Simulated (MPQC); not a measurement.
**ClF (chlorine monofluoride): PBE0/def2-SV(P)**

Aim: the vertical singlet–triplet gap of ClF (chlorine monofluoride) at PBE0/def2-SV(P), from 2 runs. 

The calculation is run with MPQC 2.3.1.

3 further runs of the same task are left out: 1 that didn't finish, 2 set aside as unsound or not needed.

**What is known from experiment.**

These values for the free ClF molecule come from reference works and suit a general check of a calculation better than a fine test.

The equilibrium Cl–F distance is given as $1.63$ Å [4], and a second compilation has $1.6281$ Å [5]. The two agree on rounding, and the equilibrium distance can be set directly beside a computed energy minimum.

For the bond dissociation energy, the compiled values are $61.0$ kcal/mol at 298 K [1], $60.5$ kcal/mol [2] and $60.3$ kcal/mol [3], a span of $0.7$ kcal/mol. A static bond energy computed without spin-orbit coupling lies above the 0 K dissociation energy by roughly 2 kcal/mol, about half of it zero-point energy and half the spin-orbit lowering of the free atoms, while the 298 K enthalpy is itself roughly 1 kcal/mol above the 0 K value.

The formation enthalpies agree less well. At 298 K one compilation gives $-13.5$ kcal/mol [10] and another $-50.3$ kJ/mol [11], or about $-12$ kcal/mol; an old value for 0 K is $-12.12 \pm 0.6$ kcal/mol [9]. The quantity hardly changes between these temperatures, so all three can be compared. Taken with the well-known enthalpies of the free atoms, the 298 K bond energy implies about $-13$ kcal/mol, which favours the more negative figure; the other two are doubtful.

The dipole moment is $0.88$ D [4] or $0.89$ D [6], which tests the magnitude of a computed dipole to about a hundredth of a debye.

The quadrupole coupling constant $eqQ$ of $^{35}$Cl is $-146.0$ MHz [8], and the same magnitude appears unsigned in another compilation [7]. A computed field gradient at chlorine must first be converted with a nuclear quadrupole moment, whose adopted value affects the comparison.

Sources

[1] a printed reference work, on bond dissociation energies of gaseous molecules
[2] a printed reference work, on bond properties of heteronuclear diatomic molecules
[3] a printed reference work, on bond lengths and energies of heteronuclear diatomics
[4] a printed reference work, on bond lengths and dipole moments of small molecules
[5] a printed reference work, on bond force constants and lengths of diatomic molecules
[6] a printed reference work, on preparation and properties of halogen fluorides
[7] a printed reference work, on nuclear quadrupole coupling in diatomic halides
[8] a printed reference work, on nuclear quadrupole coupling constants in molecules
[9] a printed reference work, on enthalpies of formation of small gas molecules
[10] a printed reference work, on thermodynamic properties of gaseous interhalogen compounds
[11] a printed reference work, on standard thermodynamic properties of inorganic substances

The runs below aren't set against these values.

### Step 1. The molecule

The species is ClF (2 atoms), meant as a singlet with charge 0. SMILES: `FCl`. The coordinates come from a GFN2-xTB relaxation.

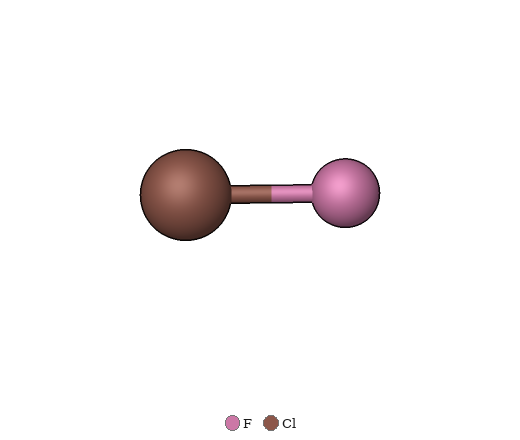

Viewed from a chosen angle; fluorine pink, chlorine brown.

### Step 2. A single-point energy at PBE0/def2-SV(P)

File input.in:

```
molecule<Molecule>: (
    symmetry = c1
    unit = bohr
    { atoms geometry } = {
        F  [ 0.00000000   0.00000000   0.00000000 ]
        Cl [ 0.00000000   0.00000000   3.17899177 ]
    }
)
basis<GaussianBasisSet>: (
    name = "def2-SV(P)"
    molecule = $:molecule
    basisdir = "."
    puream = yes
)
mpqc: (
    checkpoint = no
    savestate = no
    restart = no
    do_energy = yes
    do_gradient = no
    optimize = no
    mole<CLKS>: (
        molecule = $:molecule
        basis = $:basis
        total_charge = 0
        memory = 1000000000
        print_evals = yes
        print_npa = yes
        maxiter = 80
        functional<SumDenFunctional>: (
            a0 = 0.25
            coefs = [ 0.75 1 ]
            funcs: [ <PBEXFunctional>: () <PBECFunctional>: () ]
        )
        integrator<RadialAngularIntegrator>: ( grid = fine )
        guess_wavefunction<CLHF>: (
            molecule = $:molecule
            total_charge = 0
            memory = 1000000000
            value_accuracy = 1e-3
            basis<GaussianBasisSet>: (
                name = "STO-2G"
                molecule = $:molecule
            )
        )
    )
)
```

The basis set def2-SV(P) is read from a file made from the Basis Set Exchange's data (not shown).

The run is started by

```console
$ mpqc input.in > input.out
```

Log:

```text
MPQC: Massively Parallel Quantum Chemistry
[...]
      CLSCF::init: total charge = 0
[...]
      nbasis = 14
[...]
      iter     1 energy = -536.4741115379 delta = 7.38441e-01
[...]
  Integrated electron density error = 0.000379998502
  iter     1 energy = -559.1348079806 delta = 2.84212e-01
  Integrated electron density error = -0.000033689052
  iter     2 energy = -559.4336935617 delta = 5.09135e-02
[...]
  Integrated electron density error = -0.000014929510
  iter     6 energy = -559.4753847717 delta = 5.57787e-04
  Integrated electron density error = -0.000014932235
  iter     7 energy = -559.4753860096 delta = 7.02866e-05
  Integrated electron density error = -0.000014932326
  iter     8 energy = -559.4753860476 delta = 1.41123e-05
  Integrated electron density error = -0.000014932662
  iter     9 energy = -559.4753860600 delta = 5.37895e-06
[...]
  LUMO is    14   A =  -0.118541
  total scf energy = -559.4753860600
Value of the MolecularEnergy: -559.4753860600
[...]
        symmetry = c1
[...]
```

Wall time 0.68 s (1 thread of Arm Neoverse V2, shared host).

### Step 3. The triplet, same level

File mol.in:

```
molecule<Molecule>: (
    symmetry = c1
    unit = bohr
    { atoms geometry } = {
        F  [ 0.00000000     0.00000000     0.00000000 ]
        Cl [ 0.00000000     0.00000000     3.17899177 ]
    }
)
basis<GaussianBasisSet>: (
    name = "def2-SV(P)"
    molecule = $:molecule
    basisdir = "."
    puream = yes
)
mpqc: (
    checkpoint = no
    savestate = no
    restart = no
    do_energy = yes
    do_gradient = no
    optimize = no
    mole<UKS>: (
        molecule = $:molecule
        basis = $:basis
        total_charge = 0
        multiplicity = 3
        memory = 1000000000
        print_evals = yes
        print_npa = yes
        maxiter = 80
        functional<SumDenFunctional>: (
            a0 = 0.25
            coefs = [ 0.75 1 ]
            funcs: [ <PBEXFunctional>: () <PBECFunctional>: () ]
        )
        integrator<RadialAngularIntegrator>: ( grid = fine )
        guess_wavefunction<UHF>: (
            molecule = $:molecule
            total_charge = 0
            multiplicity = 3
            memory = 1000000000
            value_accuracy = 1e-3
            basis<GaussianBasisSet>: (
                name = "STO-2G"
                molecule = $:molecule
            )
        )
    )
)
```

The basis set def2-SV(P) is read from a file made from the Basis Set Exchange's data (not shown).

The run is started by

```console
$ mpqc mol.in > mol.out
```

Log:

```text
MPQC: Massively Parallel Quantum Chemistry
[...]
      USCF::init: total charge = 0
[...]
      iter     1 energy = -535.8034733926 delta = 7.35863e-01
[...]
  Integrated electron density error = -0.000125263844
  iter     1 energy = -558.8791539567 delta = 2.84342e-01
  Integrated electron density error = 0.000376274630
  iter     2 energy = -559.2780161424 delta = 4.83444e-02
[...]
  Integrated electron density error = -0.000013829177
  iter    16 energy = -559.3728719484 delta = 1.24648e-05
  Integrated electron density error = -0.000013829322
  iter    17 energy = -559.3728719395 delta = 6.55109e-06
  Integrated electron density error = -0.000013829214
  iter    18 energy = -559.3728719417 delta = 2.58967e-06
  Integrated electron density error = -0.000013829300
  iter    19 energy = -559.3728719449 delta = 1.27713e-06
[...]
  <S^2>      = 2.004293
  total scf energy = -559.3728719449
Value of the MolecularEnergy: -559.3728719449
[...]
        symmetry = c1
[...]
        nbasis = 32
[...]
      nalpha = 14
      nbeta = 12
[...]
```

Run time: 1.9 s. Hardware: 1 thread of Arm Neoverse V2, shared host.

### Step 4. Summary of results

Level: PBE0/def2-SV(P).

| quantity | value |
| --- | --- |
| singlet: total energy | -559.47539 Eh |
| singlet: HOMO energy | -9.37 eV |
| singlet: LUMO energy | -3.23 eV |
| singlet: HOMO–LUMO gap | 6.14 eV |
| triplet: total energy | -559.37287 Eh |
| triplet: ⟨S²⟩ | 2.004 |
| vertical energy of the triplet above the singlet | 2.790 eV |

What this shows: At this shape the triplet lies 2.79 eV (269 kJ/mol) above the singlet.
